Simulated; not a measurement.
# triplet SiF2: levels of theory compared

We compute a comparison of 6 runs (U-r2SCAN0/STO-3G, UB3LYP/STO-3G, UPBE/STO-3G, UPBE0/STO-3G, USVWN5/STO-3G, UBCCD(T)/STO-3G) of triplet SiF2. 

The calculation is run with an electronic-structure code.

41 further runs of the same task are left out: 3 that didn't finish, 38 set aside as unsound or not needed.

**What is known from experiment.**

The species is the free difluorosilylene molecule, with a singlet ground state, X ¹A₁. All values are taken from reference works.

Geometry offers the most direct comparison. Microwave spectroscopy gives an equilibrium Si–F distance of 1.590 Å and an equilibrium F–Si–F angle of 100.8° [5], which correspond to the minimum of a calculated potential surface. The effective r₀ angle is 101.0° [4]. The rotational constants A₀ = 1.021, B₀ = 0.294 and C₀ = 0.228 cm⁻¹ [4] belong to the ground vibrational level, so constants computed from a static geometry differ from them by vibrational averaging.

For the gas, the symmetric stretch is given as 853 cm⁻¹ and the bend as 344 cm⁻¹ [3]. A second compilation puts the bend at 345 cm⁻¹, listed with matrix data but possibly from gas-phase work, and the symmetric and antisymmetric stretches of the matrix-isolated molecule at 851.5 and 864.6 cm⁻¹ [2]. These are observed fundamentals. Harmonic frequencies should lie above them, by roughly 10 cm⁻¹ for the stretches and less for the bend. The matrix values also contain a shift due to the host, which a calculation on the free molecule leaves out.

The electric dipole moment of the singlet is 1.23 ± 0.02 D [1].

Two excited states have r₀ structures from electronic spectroscopy. The triplet ³B₁ has a bond length of 1.586 Å and an angle of 113.1°, and the singlet ¹B₁ has 1.601 Å and 115.9° [3]. The origin T₀₀ of the triplet lies 26319.478 cm⁻¹ above the ground state [3]. It connects the lowest vibrational levels of the two states, so its counterpart is the adiabatic energy difference corrected for the change in zero-point energy, not the vertical excitation energy. The singlet A ¹B₁ is excited from the ground state at 225 nm in laser-induced fluorescence on fluorine-containing plasmas [6]. That wavelength marks a vibronic transition and is likewise no measure of the vertical energy.

The enthalpy of formation is much less settled. The values for the gas are −638 ± 6 kJ/mol at 298 K [9], −619 ± 17 kJ/mol from tensimetric work [7], −587.85 kJ/mol [8] and −582 kJ/mol from transpiration measurements [7]. The first two agree within their uncertainties. The last two are older values and carry less weight. With 56 kJ/mol between the extremes, the set can expose a gross error in a computed enthalpy but cannot rank good methods.

The first ionisation energy of 11.29 ± 0.1 eV, from retarding-potential-difference electron impact [10], is an old threshold. Later values are lower, near 10.8 eV, and it is a poor target for calculation.

Sources

[1] a printed reference work, on gas-phase electric dipole moments of inorganic molecules
[2] a printed reference work, on vibrational frequencies of triatomic metal halides
[3] a printed reference work, on spectroscopy of triatomic heavy carbene analogs
[4] a printed reference work, on rotational constants and geometry of small molecules
[5] a printed reference work, on gas-phase molecular structures of inorganic molecules
[6] a printed reference work, on laser-induced fluorescence detection of plasma species
[7] a printed reference work, on structures and heats of formation of silylenes
[8] a printed reference work, on thermochemical and exergy tables of inorganic chemicals
[9] a printed reference work, on enthalpies of formation of free radicals
[10] a printed reference work, on ionization and appearance potentials of silicon compounds

This is context; the session makes no direct comparison.

### Step 1. The system as given

The species is SiF2 (3 atoms), meant as a triplet with charge 0. As SMILES of the parent species, `F[Si]F`. The coordinates come from a PBE0-D4/def2-TZVP relaxation. That shape belongs to the parent species and isn't relaxed for this state.

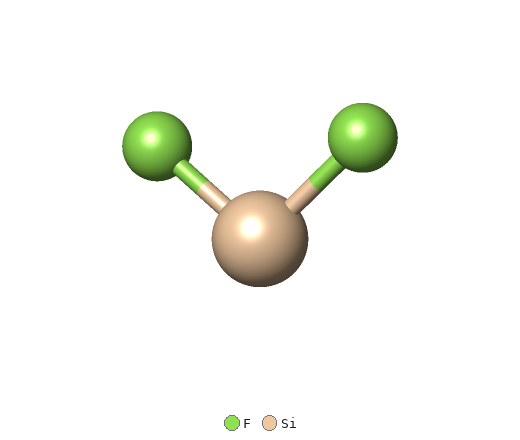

Viewed from a chosen angle; fluorine green, silicon light orange.

### Step 2. A single-point energy at U-r2SCAN0/STO-3G (run 1)

Contents of job.yaml:

```yaml
basis:
  gaussian: {orbitals: STO-3G}
crystal:
  periodic: [false, false, false]
  atoms:
    - {symbol: F, position_ang: [0.166300, 1.246800, 0.229400]}
    - {symbol: Si, position_ang: [-0.594900, -0.046400, -0.330100]}
    - {symbol: F, position_ang: [0.428600, -1.200400, 0.100700]}
magnetization: {spin_polarized: true, initial_magnetization: 2}
hamiltonian: {xc: {name: r2SCAN0}}
accuracy: high
```

Command:

```console
$ dft run job.yaml --threads 1 --pin off --max-ram 2610MiB --events-out events.jsonl --progress --plain --runs-dir runs
```

Log:

```text
Warning: RAYON_NUM_THREADS=1 ignored (pool sized by the plan → 1); use --threads N
Functional definition: r2SCAN0
  name "r2SCAN0"
  parameter a = 0.25
  parameter k0 = 0.174
  parameter k1 = 0.065
  parameter a1 = 4.9479
  exchange = (1 - a)*r2scan_x(k0 = k0, k1 = k1, a1 = a1) + a*exact_x
  correlation = r2scan_c
337 factors; integrals over basis functions are off by at most 2.4e-8 eV
mean field evaluation 1: about -13134.8425 eV, gradient 9.6e0 eV
mean field evaluation 2: about -13134.7051 eV, gradient 1.1e1 eV
mean field evaluation 4: about -13135.6332 eV, gradient 1.4e-1 eV
mean field evaluation 8: about -13135.6295 eV, gradient 5.2e-3 eV
mean field evaluation 16: about -13135.6295 eV, gradient 9.9e-8 eV
mean field -13135.62953370 eV, -482.7254817141 hartree, gradient 6.4e-9 eV, S^2 2.003291; 0 other end points of the search recorded, 0 dependent functions left out
reference -13135.62953408 eV, -482.7254817280 hartree; 17, 15 occupied and 2, 4 virtual orbitals, 337 factors
Total energy: -13135.62953408 eV, -482.7254817280 hartree
```

Wall time 4.2 s (1 thread of Arm Neoverse V1, shared host); peak memory 0.21 GiB.

### Step 3. The energy at UB3LYP/STO-3G (run 2)

Contents of job.yaml:

```yaml
crystal:
  periodic: [false, false, false]
  atoms:
    - {symbol: F, position_ang: [0.166300, 1.246800, 0.229400]}
    - {symbol: Si, position_ang: [-0.594900, -0.046400, -0.330100]}
    - {symbol: F, position_ang: [0.428600, -1.200400, 0.100700]}
basis:
  gaussian: {orbitals: STO-3G}
magnetization: {spin_polarized: true, initial_magnetization: 2}
hamiltonian: {xc: {name: B3LYP}}
accuracy: high
```

Command:

```console
$ dft run job.yaml --threads 1 --pin off --max-ram 2610MiB --events-out events.jsonl --progress --plain --runs-dir runs
```

Log:

```text
Warning: RAYON_NUM_THREADS=1 ignored (pool sized by the plan → 1); use --threads N
Functional definition: B3LYP
  name "B3LYP"
  parameter a0 = 0.2
  parameter ax = 0.72
  parameter ac = 0.81
  exchange = (1 - a0 - ax)*slater_x + ax*b88_x + a0*exact_x
  correlation = (1 - ac)*vwn_rpa_c + ac*lyp_c
337 factors; integrals over basis functions are off by at most 2.4e-8 eV
mean field evaluation 1: about -13136.3821 eV, gradient 9.3e0 eV
mean field evaluation 2: about -13135.5787 eV, gradient 1.4e1 eV
mean field evaluation 4: about -13137.1176 eV, gradient 8.6e-2 eV
mean field evaluation 8: about -13137.1259 eV, gradient 1.3e-3 eV
mean field evaluation 16: about -13137.1259 eV, gradient 5.5e-8 eV
mean field -13137.12591476 eV, -482.7804727037 hartree, gradient 5.4e-8 eV, S^2 2.002083; 0 other end points of the search recorded, 0 dependent functions left out
reference -13137.12593493 eV, -482.7804734450 hartree; 17, 15 occupied and 2, 4 virtual orbitals, 337 factors
Total energy: -13137.12593493 eV, -482.7804734450 hartree
```

It took 1.5 s on 1 thread of Arm Neoverse V1, shared host; peak memory 0.12 GiB.

Runs 3 to 4 aren't shown in full; the table further down has their settings and results.

### Step 4. The energy at USVWN5/STO-3G (run 5)

Contents of in.yaml:

```yaml
crystal:
  periodic: [false, false, false]
  atoms:
    - {symbol: F, position_ang: [0.166300, 1.246800, 0.229400]}
    - {symbol: Si, position_ang: [-0.594900, -0.046400, -0.330100]}
    - {symbol: F, position_ang: [0.428600, -1.200400, 0.100700]}
basis:
  gaussian: {orbitals: STO-3G}
magnetization: {spin_polarized: true, initial_magnetization: 2}
accuracy: high
hamiltonian: {xc: {name: SVWN5}}
```

Command:

```console
$ dft run in.yaml --threads 1 --pin off --max-ram 2610MiB --events-out events.jsonl --progress --plain --runs-dir runs
```

Log:

```text
Warning: RAYON_NUM_THREADS=1 ignored (pool sized by the plan → 1); use --threads N
Functional definition: SVWN5
  name "SVWN5"
  exchange = slater_x
  correlation = vwn5_c
337 factors; integrals over basis functions are off by at most 2.4e-8 eV
mean field evaluation 1: about -13069.7370 eV, gradient 5.9e0 eV
mean field evaluation 2: about -13069.0028 eV, gradient 1.2e1 eV
mean field evaluation 4: about -13070.0064 eV, gradient 7.9e-2 eV
mean field evaluation 8: about -13069.9929 eV, gradient 1.7e-3 eV
mean field evaluation 16: about -13069.9929 eV, gradient 5.7e-9 eV
mean field -13069.99293898 eV, -480.3133813480 hartree, gradient 3.2e-9 eV, S^2 2.000362; 0 other end points of the search recorded, 0 dependent functions left out
reference -13069.99294022 eV, -480.3133813936 hartree; 17, 15 occupied and 2, 4 virtual orbitals, 337 factors
Total energy: -13069.99294022 eV, -480.3133813936 hartree
```

Wall time 0.88 s (1 thread of Arm Neoverse V1, shared host); peak memory 0.1 GiB.

### Step 5. A single-point energy at UBCCD(T)/STO-3G (run 6)

Contents of input.yaml:

```yaml
crystal:
  periodic: [false, false, false]
  atoms:
    - {symbol: F, position_ang: [0.166300, 1.246800, 0.229400]}
    - {symbol: Si, position_ang: [-0.594900, -0.046400, -0.330100]}
    - {symbol: F, position_ang: [0.428600, -1.200400, 0.100700]}
basis:
  gaussian: {orbitals: STO-3G}
magnetization: {spin_polarized: true, initial_magnetization: 2}
correlation: {method: bccd_t, frozen_orbitals: {F: 1, Si: 5}}
accuracy: high
scf: {omitted_lower_state_checks: [cluster_reference, increment]}
```

Command:

```console
$ dft run input.yaml --threads 1 --pin off --max-ram 2610MiB --events-out events.jsonl --progress --plain --runs-dir runs
```

Log, cut to the lines that bear on the results:

```text
Warning: RAYON_NUM_THREADS=1 ignored (pool sized by the plan → 1); use --threads N
Functional definition: HF
  name "HF"
[...]
337 factors; integrals over basis functions are off by at most 2.4e-8 eV
[...]
mean field -13104.48479985 eV, -481.5809338557 hartree, gradient 9.0e-8 eV, S^2 2.007262; 0 other end points of the search recorded, 0 dependent functions left out
7 core orbitals not correlated: weight in the atoms' cores, before any rotation towards them, 1.000 or more for the frozen orbitals, at most 0.000 for the correlated occupied ones
reference -13104.48479985 eV, -481.5809338557 hartree; 10, 8 occupied and 2, 4 virtual orbitals, 337 factors
second order -1.34679606 eV of doubles, -0.00000000 eV of singles
cycle   1  -1.52629394 eV  change   -1.8e-1 eV  update   7.7e-2
[...]
cycle  22  -1.70119103 eV  change   -1.5e-9 eV  update   1.7e-9
perturbative correction -0.15929990 eV, -0.0058541632 hartree
Total energy: -13106.34529078 eV, -481.6493056363 hartree
Checks for a lower state left out: cluster_reference, increment
```

Wall time 0.5 s (1 thread of Arm Neoverse V1, shared host).

### Step 6. Overview of the runs

| run | level | frozen core orbitals | energy (Eh) | ⟨S²⟩ | wall time |
| --- | --- | --- | --- | --- | --- |
| 1 | U-r2SCAN0/STO-3G | – | -482.725482 | 2.003 | 4.2 s |
| 2 | UB3LYP/STO-3G | – | -482.780473 | 2.002 | 1.5 s |
| 3 | UPBE/STO-3G | – | -482.445677 | 2.001 | 1.4 s |
| 4 | UPBE0/STO-3G | – | -482.521398 | 2.002 | 1.4 s |
| 5 | USVWN5/STO-3G | – | -480.313381 | 2.000 | 0.88 s |
| 6 | UBCCD(T)/STO-3G | 7 | -481.649306 | 2.007 | 0.5 s |

### Step 7. Outcome

| quantity | value |
| --- | --- |
| run 6: total energy | -481.64931 Eh |
| run 6: correlation energy (7 core orbitals frozen) | -68.4 mEh |
| run 6: (T) correction | -5.85 mEh |
| run 6: ⟨S²⟩ of the reference determinant | 2.007 |

In words: Totals of different functionals can't be ranked against each other. In runs 1, 2, 3, 4, 5, 6 the basis is minimal, so the values are rough. All runs together took 9.9 s, the longest 4.2 s.
